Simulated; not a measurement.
# SiH₂: geometry and frequencies at several levels

Aim: geometry and frequencies at several levels, for SiH₂, with the cost of each level.

Method: the levels named in each step.

**Measured values to compare with.**

Silylene is a bent molecule with a singlet ground state, in which silicon keeps a lone pair of largely s character and binds the two hydrogens mainly through its p orbitals, so that the H–Si–H angle lies close to a right angle. Reference works give this angle as 92.5° [1] and, for the effective r₀ structure, 92.1° [4]; the Si–H bond length is given as 0.1516 nm [1].

The compiled rotational constants of the ground vibrational level are A₀ = 8.096 cm⁻¹, B₀ = 7.021 cm⁻¹ and C₀ = 3.700 cm⁻¹ [4]. Zero-point motion lowers them slightly, by roughly 2% or less, from the constants of the static equilibrium geometry.

The lone pair also governs the lowest singlet excitation, Ã ¹B₁ ← X̃¹A₁, which promotes one of its electrons into the empty out-of-plane p orbital. Laser-induced fluorescence in silane or disilane plasmas uses excitation at 580 nm [5]. This wavelength pumps a single vibronic band, and is neither an absorption maximum nor a vertical excitation energy.

For the energy of forming the molecule from the elements, a reference work gives an enthalpy of 273 ± 2 kJ/mol for the singlet at 298 K [3]. Older compiled values are lower: kinetic work is quoted at 243, 248, 254 ± 5 and 256 ± 5 kJ/mol [1], and another compilation gives 245.2 ± 15 kJ/mol at 298 K [2]. Later work supports a value near 273 kJ/mol, which is therefore the one to set beside a calculation. The comparison requires the singlet state, since the triplet lies well above it. As compiled figures, these values suit a general check of structure and energetics better than a fine test of method.

Sources

[1] a printed reference work, on structures and heats of formation of silylenes
[2] a printed reference work, on heats of formation of free radicals
[3] a printed reference work, on enthalpies of formation of free radicals
[4] a printed reference work, on rotational constants and geometry of small molecules
[5] a printed reference work, on laser-induced fluorescence detection of plasma species

The values used for the comparison:

From a printed reference work, data compilation, for the gas of H2Si: rotational constant 7.021 cm⁻¹.

How close the calculation comes is told below.

### Step 1. The structure to begin with

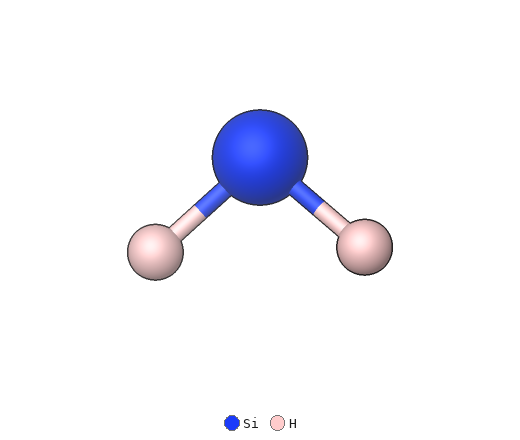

The starting structure, seen from a chosen angle (silicon blue, hydrogen pink).

As a file:

```xyz
3

Si    0.0002    0.0659   -0.0004
H    -1.1143   -0.9160    0.0004
H     1.1113   -0.9196    0.0097
```

### Step 2. A rough first relaxation, PBE-D4/def2-SVP

File input.yaml:

```yaml
crystal:
  periodic: [false, false, false]
  atoms:
    - { symbol: Si, position_ang: [0.00018, 0.06588, -0.00036] }
    - { symbol: H, position_ang: [-1.11431, -0.91601, 0.00037] }
    - { symbol: H, position_ang: [1.11131, -0.91959, 0.00975] }
basis:
  gaussian: { orbitals: def2-SVP }
hamiltonian:
  xc: pbe
  dispersion: d4
relax:
  f_tol: 0.03
  max_steps: 200
```

Command:

```bash
dft run input.yaml --threads 1 --pin off --max-ram 2560MiB --backend cpu --events-out ev --progress --plain --runs-dir out
```

Output, shortened:

```text
Warning: RAYON_NUM_THREADS=1 ignored (pool sized by the plan → 1); use --threads N
[...]
Functional definition: PBE
[...]
312 factors; their error is unknown
[...]
mean field -7900.90062966 eV, -290.3527427173 hartree, gradient 4.2e-5 eV, S^2 0.000000; 0 other end points of the search recorded, 0 dependent functions left out
[...]
reference -7900.90065427 eV, -290.3527436217 hartree; 8, 8 occupied and 20, 20 virtual orbitals, 312 factors
relax step   1: F+E_penalty+E_count = -7900.92313338 eV  Δ(F+E_penalty+E_count) = +0.000e0 eV  max|allowed force component| = 1.753e0 eV/Å  Δτ_max = 0.0000 Å  (21 SCF iters, accepted)
[...]
relax step   3: F+E_penalty+E_count = -7901.00784760 eV  Δ(F+E_penalty+E_count) = -1.063e-2 eV  max|allowed force component| = 4.279e-2 eV/Å  Δτ_max = 0.0509 Å  (25 SCF iters, accepted)
[...]
relax step   4: F+E_penalty+E_count = -7901.00821927 eV  Δ(F+E_penalty+E_count) = -3.717e-4 eV  max|allowed force component| = 1.687e-2 eV/Å  Δτ_max = 0.0099 Å  (26 SCF iters, accepted)
312 factors; their error is unknown
mean field -7900.98556274 eV, -290.3558639502 hartree, gradient 6.2e-6 eV, S^2 0.000000; 1 other end points of the search recorded, 0 dependent functions left out
[...]
reference -7900.98558750 eV, -290.3558648602 hartree; 8, 8 occupied and 20, 20 virtual orbitals, 312 factors
Total energy: -7901.00824404 eV, -290.3566974726 hartree
Atom 0 at     0.000262     0.138363    -0.000760 Å, force    -0.000017    -0.016866     0.000093 eV/Å
Atom 1 at    -1.100171    -0.952253     0.000629 Å, force    -0.002347     0.008431    -0.000056 eV/Å
Atom 2 at     1.097089    -0.955830     0.009890 Å, force     0.002363     0.008435    -0.000037 eV/Å
Dipole moment:    -0.000097    -0.058680     0.000323 e Å
```

Run time: 4.9 s. Hardware: 1 thread of Intel Xeon at 2.50GHz (Skylake/Cascade Lake), shared host; peak memory 0.09 GiB.

Relaxation path:

| step | energy from step 1 (eV) | largest force component (eV/Å) |
| --- | --- | --- |
| 1 | 0.0000 | 1.7535 |
| 2 | -0.0741 | 0.2981 |
| 3 | -0.0847 | 0.0428 |
| 4 | -0.0851 | 0.0169 |

Step 1 is the start.

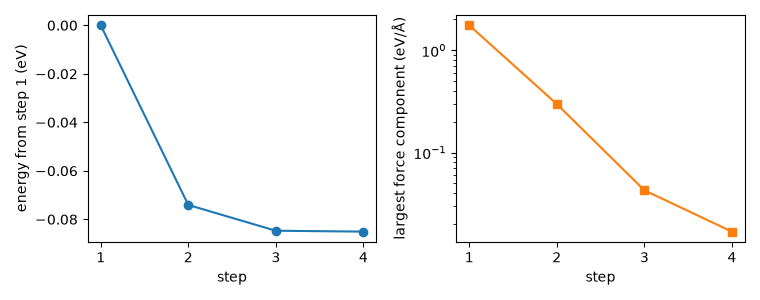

Energy and largest force along the relaxation.

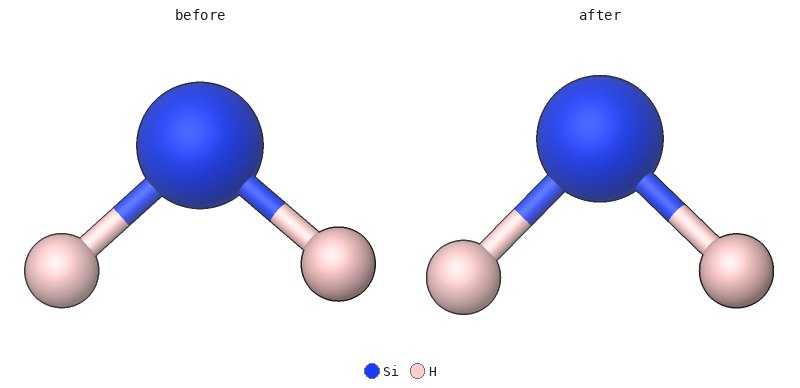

The structure before (left) and after (right) the relaxation, drawn at the same scale.

Before: Bond lengths: Si1–H2 1.485 Å, Si1–H3 1.485 Å. Angles: H2–Si1–H3 97.0°.

After: Bond lengths: Si1–H2 1.549 Å, Si1–H3 1.549 Å. Angles: H2–Si1–H3 90.3°.

### Step 3. Relaxation, HF/STO-3G

File input.yaml:

```yaml
crystal:
  periodic: [false, false, false]
  atoms:
    - { symbol: Si, position_ang: [0.00026198, 0.13836259, -0.00075955] }
    - { symbol: H, position_ang: [-1.10017108, -0.95225275, 0.00062942] }
    - { symbol: H, position_ang: [1.09708909, -0.95582983, 0.00989013] }
basis:
  gaussian: { orbitals: STO-3G }
hamiltonian:
  xc: hf
relax:
  f_tol: 0.002
  max_steps: 150
```

Command:

```bash
dft run input.yaml --threads 1 --pin off --max-ram 2560MiB --backend cpu --events-out ev --progress --plain --runs-dir out
```

Output, shortened:

```text
Warning: RAYON_NUM_THREADS=1 ignored (pool sized by the plan → 1); use --threads N
[...]
Functional definition: HF
[...]
128 factors; integrals over basis functions are off by at most 4.4e-6 eV
[...]
mean field -7800.40707343 eV, -286.6596726427 hartree, gradient 1.2e-5 eV, S^2 0.000000; 0 other end points of the search recorded, 0 dependent functions left out
[...]
reference -7800.40707343 eV, -286.6596726427 hartree; 8, 8 occupied and 3, 3 virtual orbitals, 128 factors
relax step   1: F+E_penalty+E_count = -7800.40707343 eV  Δ(F+E_penalty+E_count) = +0.000e0 eV  max|allowed force component| = 2.991e0 eV/Å  Δτ_max = 0.0000 Å  (22 SCF iters, accepted)
[...]
relax step   4: F+E_penalty+E_count = -7800.60494186 eV  Δ(F+E_penalty+E_count) = -5.191e-3 eV  max|allowed force component| = 3.364e-2 eV/Å  Δτ_max = 0.0225 Å  (17 SCF iters, accepted)
[...]
relax step   5: F+E_penalty+E_count = -7800.60500693 eV  Δ(F+E_penalty+E_count) = -6.507e-5 eV  max|allowed force component| = 9.953e-4 eV/Å  Δτ_max = 0.0021 Å  (18 SCF iters, accepted)
128 factors; integrals over basis functions are off by at most 5.9e-6 eV
mean field -7800.60500693 eV, -286.6669465646 hartree, gradient 2.4e-5 eV, S^2 0.000000; 1 other end points of the search recorded, 0 dependent functions left out
[...]
reference -7800.60500693 eV, -286.6669465646 hartree; 8, 8 occupied and 3, 3 virtual orbitals, 128 factors
Total energy: -7800.60500693 eV, -286.6669465646 hartree
Atom 0 at     0.000180     0.088319    -0.000484 Å, force     0.000002     0.000995    -0.000005 eV/Å
Atom 1 at    -1.046428    -0.927318     0.000718 Å, force     0.000095    -0.000498     0.000003 eV/Å
Atom 2 at     1.043428    -0.930720     0.009526 Å, force    -0.000097    -0.000498     0.000002 eV/Å
Dipole moment:     0.000010     0.006059    -0.000033 e Å
```

Wall time 2.5 s (1 thread of Intel Xeon at 2.50GHz (Skylake/Cascade Lake), shared host); peak memory 0.081 GiB.

Step by step:

| step | E - E(step 1) (eV) | largest force component (eV/Å) |
| --- | --- | --- |
| 1 | 0.0000 | 2.9915 |
| 2 | -0.1829 | 0.9892 |
| 3 | -0.1927 | 0.2073 |
| 4 | -0.1979 | 0.0336 |
| 5 | -0.1979 | 0.0010 |

Step 1 is the start.

Before: Bond lengths: Si1–H2 1.549 Å, Si1–H3 1.549 Å. Angles: H2–Si1–H3 90.3°.

After: Bond lengths: Si1–H2 1.458 Å, Si1–H3 1.458 Å. Angles: H2–Si1–H3 91.5°.

### Step 4. Frequencies, HF/STO-3G

File input.yaml:

```yaml
crystal:
  periodic: [false, false, false]
  atoms:
    - { symbol: Si, position_ang: [0.00017952, 0.08831884, -0.0004838] }
    - { symbol: H, position_ang: [-1.04642772, -0.92731837, 0.00071788] }
    - { symbol: H, position_ang: [1.04342819, -0.93072045, 0.00952592] }
basis:
  gaussian: { orbitals: STO-3G }
hamiltonian:
  xc: hf
phonons: {}
```

Command:

```bash
dft run input.yaml --threads 1 --pin off --max-ram 2560MiB --backend cpu --events-out ev --progress --plain --runs-dir out
```

Output, shortened:

```text
Warning: RAYON_NUM_THREADS=1 ignored (pool sized by the plan → 1); use --threads N
[...]
[... 1 set-up line as earlier in the session ...]
[...]
130 factors; integrals over basis functions are off by at most 3.5e-6 eV
[...]
mean field -7800.60501811 eV, -286.6669469757 hartree, gradient 5.9e-6 eV, S^2 0.000000; 0 other end points of the search recorded, 0 dependent functions left out
[...]
reference -7800.60501811 eV, -286.6669469757 hartree; 8, 8 occupied and 3, 3 virtual orbitals, 130 factors
[...]
130 factors; integrals over basis functions are off by at most 3.5e-6 eV
[...]
mean field -7800.60495657 eV, -286.6669447141 hartree, gradient 7.8e-7 eV, S^2 0.000000; 0 other end points of the search recorded, 0 dependent functions left out
[...]
reference -7800.60495657 eV, -286.6669447141 hartree; 8, 8 occupied and 3, 3 virtual orbitals, 130 factors
[...]
130 factors; integrals over basis functions are off by at most 3.5e-6 eV
[...]
mean field -7800.60499341 eV, -286.6669460678 hartree, gradient 7.4e-7 eV, S^2 0.000000; 0 other end points of the search recorded, 0 dependent functions left out
[...]
reference -7800.60499341 eV, -286.6669460678 hartree; 8, 8 occupied and 3, 3 virtual orbitals, 130 factors
[...]
130 factors; integrals over basis functions are off by at most 3.5e-6 eV
mean field -7800.60499302 eV, -286.6669460534 hartree, gradient 7.3e-7 eV, S^2 0.000000; 0 other end points of the search recorded, 0 dependent functions left out
[...]
reference -7800.60499302 eV, -286.6669460534 hartree; 8, 8 occupied and 3, 3 virtual orbitals, 130 factors
Total energy: -7800.60501811 eV, -286.6669469757 hartree
Atom 0 at     0.000180     0.088319    -0.000484 Å, force     0.000002     0.000964    -0.000005 eV/Å
Atom 1 at    -1.046428    -0.927318     0.000718 Å, force     0.000110    -0.000482     0.000003 eV/Å
Atom 2 at     1.043428    -0.930720     0.009526 Å, force    -0.000111    -0.000482     0.000002 eV/Å
Dipole moment:     0.000010     0.006060    -0.000033 e Å
Vibrations: 1471.31 2725.31 2746.14 cm⁻¹, zero-point energy 0.430396 eV
```

Wall time 1.6 s (1 thread of Intel Xeon at 2.50GHz (Skylake/Cascade Lake), shared host); peak memory 0.074 GiB.

Harmonic frequencies (cm⁻¹; negative: imaginary): 1471, 2725, 2746.

### Step 5. Relaxation, HF/6-31G*

File input.yaml:

```yaml
crystal:
  periodic: [false, false, false]
  atoms:
    - { symbol: Si, position_ang: [0.00026198, 0.13836259, -0.00075955] }
    - { symbol: H, position_ang: [-1.10017108, -0.95225275, 0.00062942] }
    - { symbol: H, position_ang: [1.09708909, -0.95582983, 0.00989013] }
basis:
  gaussian: { orbitals: "6-31G*" }
hamiltonian:
  xc: hf
relax:
  f_tol: 0.002
  max_steps: 150
```

Command:

```bash
dft run input.yaml --threads 1 --pin off --max-ram 2560MiB --backend cpu --events-out ev --progress --plain --runs-dir out
```

Output, shortened:

```text
Warning: RAYON_NUM_THREADS=1 ignored (pool sized by the plan → 1); use --threads N
[...]
[... 1 set-up line as earlier in the session ...]
[...]
241 factors; integrals over basis functions are off by at most 4.6e-4 eV
[...]
mean field -7891.26293168 eV, -289.9985638490 hartree, gradient 4.4e-5 eV, S^2 0.000000; 0 other end points of the search recorded, 0 dependent functions left out
[...]
reference -7891.26293168 eV, -289.9985638490 hartree; 8, 8 occupied and 15, 15 virtual orbitals, 241 factors
relax step   1: F+E_penalty+E_count = -7891.26293168 eV  Δ(F+E_penalty+E_count) = +0.000e0 eV  max|allowed force component| = 1.119e0 eV/Å  Δτ_max = 0.0000 Å  (26 SCF iters, accepted)
[...]
relax step   3: F+E_penalty+E_count = -7891.29590157 eV  Δ(F+E_penalty+E_count) = -1.284e-2 eV  max|allowed force component| = 1.818e-2 eV/Å  Δτ_max = 0.0387 Å  (23 SCF iters, accepted)
[...]
relax step   4: F+E_penalty+E_count = -7891.29595361 eV  Δ(F+E_penalty+E_count) = -5.204e-5 eV  max|allowed force component| = 4.450e-4 eV/Å  Δτ_max = 0.0027 Å  (15 SCF iters, accepted)
241 factors; integrals over basis functions are off by at most 4.2e-4 eV
[...]
mean field -7891.29595361 eV, -289.9997773827 hartree, gradient 5.8e-5 eV, S^2 0.000000; 1 other end points of the search recorded, 0 dependent functions left out
[...]
reference -7891.29595361 eV, -289.9997773827 hartree; 8, 8 occupied and 15, 15 virtual orbitals, 241 factors
Total energy: -7891.29595361 eV, -289.9997773827 hartree
Atom 0 at     0.000199     0.100363    -0.000550 Å, force     0.000001     0.000445    -0.000002 eV/Å
Atom 1 at    -1.098637    -0.933256     0.000531 Å, force    -0.000421    -0.000222    -0.000001 eV/Å
Atom 2 at     1.095617    -0.936828     0.009779 Å, force     0.000420    -0.000223     0.000003 eV/Å
Dipole moment:    -0.000183    -0.110739     0.000610 e Å
```

It took 3.2 s on 1 thread of Intel Xeon at 2.50GHz (Skylake/Cascade Lake), shared host; peak memory 0.083 GiB.

The steps of the relaxation:

```csv
step,energy from step 1 (eV),largest force component (eV/Å)
1,0.0000,1.1187
2,-0.0201,0.2818
3,-0.0330,0.0182
4,-0.0330,0.0004
```

Step 1 is the start.

Before: Bond lengths: Si1–H2 1.549 Å, Si1–H3 1.549 Å. Angles: H2–Si1–H3 90.3°.

After: Bond lengths: Si1–H2 1.509 Å, Si1–H3 1.509 Å. Angles: H2–Si1–H3 93.3°.

### Step 6. Frequencies, HF/6-31G*

File input.yaml:

```yaml
crystal:
  periodic: [false, false, false]
  atoms:
    - { symbol: Si, position_ang: [0.00019932, 0.10036348, -0.00055017] }
    - { symbol: H, position_ang: [-1.0986368, -0.93325567, 0.00053106] }
    - { symbol: H, position_ang: [1.09561747, -0.9368278, 0.0097791] }
basis:
  gaussian: { orbitals: "6-31G*" }
hamiltonian:
  xc: hf
phonons: {}
```

Command:

```bash
dft run input.yaml --threads 1 --pin off --max-ram 2560MiB --backend cpu --events-out ev --progress --plain --runs-dir out
```

Output, shortened:

```text
Warning: RAYON_NUM_THREADS=1 ignored (pool sized by the plan → 1); use --threads N
[...]
[... 1 set-up line as earlier in the session ...]
[...]
241 factors; integrals over basis functions are off by at most 4.1e-4 eV
[...]
mean field -7891.29595357 eV, -289.9997773812 hartree, gradient 4.5e-5 eV, S^2 0.000000; 0 other end points of the search recorded, 0 dependent functions left out
[...]
reference -7891.29595357 eV, -289.9997773812 hartree; 8, 8 occupied and 15, 15 virtual orbitals, 241 factors
[...]
241 factors; integrals over basis functions are off by at most 4.2e-4 eV
[...]
mean field -7891.29591388 eV, -289.9997759227 hartree, gradient 2.3e-6 eV, S^2 0.000000; 0 other end points of the search recorded, 0 dependent functions left out
[...]
reference -7891.29591388 eV, -289.9997759227 hartree; 8, 8 occupied and 15, 15 virtual orbitals, 241 factors
[...]
241 factors; integrals over basis functions are off by at most 4.1e-4 eV
[...]
mean field -7891.29593619 eV, -289.9997767424 hartree, gradient 1.9e-6 eV, S^2 0.000000; 0 other end points of the search recorded, 0 dependent functions left out
[...]
reference -7891.29593619 eV, -289.9997767424 hartree; 8, 8 occupied and 15, 15 virtual orbitals, 241 factors
[...]
241 factors; integrals over basis functions are off by at most 4.1e-4 eV
mean field -7891.29593770 eV, -289.9997767982 hartree, gradient 2.0e-6 eV, S^2 0.000000; 0 other end points of the search recorded, 0 dependent functions left out
[...]
reference -7891.29593770 eV, -289.9997767982 hartree; 8, 8 occupied and 15, 15 virtual orbitals, 241 factors
Total energy: -7891.29595357 eV, -289.9997773812 hartree
Atom 0 at     0.000199     0.100363    -0.000550 Å, force     0.000001     0.000454    -0.000002 eV/Å
Atom 1 at    -1.098637    -0.933256     0.000531 Å, force    -0.000427    -0.000226    -0.000001 eV/Å
Atom 2 at     1.095617    -0.936828     0.009779 Å, force     0.000426    -0.000227     0.000003 eV/Å
Dipole moment:    -0.000183    -0.110738     0.000610 e Å
Vibrations: 1130.38 2206.96 2217.99 cm⁻¹, zero-point energy 0.344386 eV
```

Wall time 3.2 s (1 thread of Intel Xeon at 2.50GHz (Skylake/Cascade Lake), shared host); peak memory 0.077 GiB.

Harmonic frequencies (cm⁻¹; negative: imaginary): 1130, 2207, 2218.

### Step 7. Relaxation, LDA/def2-SVP

File input.yaml:

```yaml
crystal:
  periodic: [false, false, false]
  atoms:
    - { symbol: Si, position_ang: [0.00026198, 0.13836259, -0.00075955] }
    - { symbol: H, position_ang: [-1.10017108, -0.95225275, 0.00062942] }
    - { symbol: H, position_ang: [1.09708909, -0.95582983, 0.00989013] }
basis:
  gaussian: { orbitals: def2-SVP }
hamiltonian:
  xc: lda
relax:
  f_tol: 0.002
  max_steps: 150
```

Command:

```bash
dft run input.yaml --threads 1 --pin off --max-ram 2560MiB --backend cpu --events-out ev --progress --plain --runs-dir out
```

Output, shortened:

```text
Warning: RAYON_NUM_THREADS=1 ignored (pool sized by the plan → 1); use --threads N
[...]
Functional definition: SPW92
[...]
312 factors; their error is unknown
[...]
mean field -7872.80574238 eV, -289.3202746530 hartree, gradient 2.3e-5 eV, S^2 0.000000; 0 other end points of the search recorded, 0 dependent functions left out
[...]
reference -7872.80576597 eV, -289.3202755200 hartree; 8, 8 occupied and 20, 20 virtual orbitals, 312 factors
relax step   1: F+E_penalty+E_count = -7872.80574238 eV  Δ(F+E_penalty+E_count) = +0.000e0 eV  max|allowed force component| = 5.372e-2 eV/Å  Δτ_max = 0.0000 Å  (21 SCF iters, accepted)
[...]
relax step   2: F+E_penalty+E_count = -7872.80580946 eV  Δ(F+E_penalty+E_count) = -6.709e-5 eV  max|allowed force component| = 2.393e-2 eV/Å  Δτ_max = 0.0111 Å  (25 SCF iters, accepted)
[...]
relax step   3: F+E_penalty+E_count = -7872.80597726 eV  Δ(F+E_penalty+E_count) = -1.678e-4 eV  max|allowed force component| = 1.206e-3 eV/Å  Δτ_max = 0.0055 Å  (18 SCF iters, accepted)
312 factors; their error is unknown
[...]
mean field -7872.80597726 eV, -289.3202832848 hartree, gradient 1.7e-5 eV, S^2 0.000000; 1 other end points of the search recorded, 0 dependent functions left out
[...]
reference -7872.80600085 eV, -289.3202841516 hartree; 8, 8 occupied and 20, 20 virtual orbitals, 312 factors
Total energy: -7872.80600085 eV, -289.3202841516 hartree
Atom 0 at     0.000269     0.142719    -0.000784 Å, force     0.000002     0.001206    -0.000007 eV/Å
Atom 1 at    -1.094942    -0.954440     0.000663 Å, force    -0.000594    -0.000602     0.000001 eV/Å
Atom 2 at     1.091853    -0.958000     0.009880 Å, force     0.000593    -0.000604     0.000006 eV/Å
Dipole moment:    -0.000112    -0.067653     0.000373 e Å
```

It took 2.9 s on 1 thread of Intel Xeon at 2.50GHz (Skylake/Cascade Lake), shared host; peak memory 0.084 GiB.

Relaxation path:

| step | E - E(step 1) (eV) | largest force component (eV/Å) |
| --- | --- | --- |
| 1 | 0.0000 | 0.0537 |
| 2 | -0.0001 | 0.0239 |
| 3 | -0.0002 | 0.0012 |

Step 1 is the start.

Before: Bond lengths: Si1–H2 1.549 Å, Si1–H3 1.549 Å. Angles: H2–Si1–H3 90.3°.

After: Bond lengths: Si1–H2 1.550 Å, Si1–H3 1.550 Å. Angles: H2–Si1–H3 89.7°.

### Step 8. Frequencies, LDA/def2-SVP

File input.yaml:

```yaml
crystal:
  periodic: [false, false, false]
  atoms:
    - { symbol: Si, position_ang: [0.00026917, 0.14271913, -0.00078356] }
    - { symbol: H, position_ang: [-1.09494196, -0.95443954, 0.00066348] }
    - { symbol: H, position_ang: [1.09185278, -0.95799958, 0.00988008] }
basis:
  gaussian: { orbitals: def2-SVP }
hamiltonian:
  xc: lda
phonons: {}
```

Command:

```bash
dft run input.yaml --threads 1 --pin off --max-ram 2560MiB --backend cpu --events-out ev --progress --plain --runs-dir out
```

Output, shortened:

```text
Warning: RAYON_NUM_THREADS=1 ignored (pool sized by the plan → 1); use --threads N
[...]
[... 1 set-up line as earlier in the session ...]
[...]
312 factors; their error is unknown
[...]
mean field -7872.80597726 eV, -289.3202832848 hartree, gradient 2.4e-5 eV, S^2 0.000000; 0 other end points of the search recorded, 0 dependent functions left out
[...]
reference -7872.80600085 eV, -289.3202841516 hartree; 8, 8 occupied and 20, 20 virtual orbitals, 312 factors
[...]
312 factors; their error is unknown
[...]
mean field -7872.80594734 eV, -289.3202821852 hartree, gradient 1.7e-6 eV, S^2 0.000000; 0 other end points of the search recorded, 0 dependent functions left out
[...]
reference -7872.80597093 eV, -289.3202830521 hartree; 8, 8 occupied and 20, 20 virtual orbitals, 312 factors
[...]
312 factors; their error is unknown
[...]
312 factors; their error is unknown
mean field -7872.80596382 eV, -289.3202827907 hartree, gradient 2.5e-6 eV, S^2 0.000000; 0 other end points of the search recorded, 0 dependent functions left out
[...]
reference -7872.80598740 eV, -289.3202836573 hartree; 8, 8 occupied and 20, 20 virtual orbitals, 312 factors
[...]
312 factors; their error is unknown
mean field -7872.80596593 eV, -289.3202828684 hartree, gradient 4.9e-7 eV, S^2 0.000000; 0 other end points of the search recorded, 0 dependent functions left out
[...]
reference -7872.80598952 eV, -289.3202837353 hartree; 8, 8 occupied and 20, 20 virtual orbitals, 312 factors
Total energy: -7872.80600085 eV, -289.3202841516 hartree
Atom 0 at     0.000269     0.142719    -0.000784 Å, force     0.000002     0.001206    -0.000007 eV/Å
Atom 1 at    -1.094942    -0.954440     0.000663 Å, force    -0.000595    -0.000602     0.000001 eV/Å
Atom 2 at     1.091853    -0.958000     0.009880 Å, force     0.000593    -0.000604     0.000006 eV/Å
Dipole moment:    -0.000112    -0.067655     0.000373 e Å
Vibrations: 954.48 1966.84 1978.27 cm⁻¹, zero-point energy 0.303736 eV
```

Wall time 3 s (1 thread of Intel Xeon at 2.50GHz (Skylake/Cascade Lake), shared host); peak memory 0.084 GiB.

Harmonic frequencies (cm⁻¹; negative: imaginary): 954, 1967, 1978.

(Continued in part 2 of 2.)
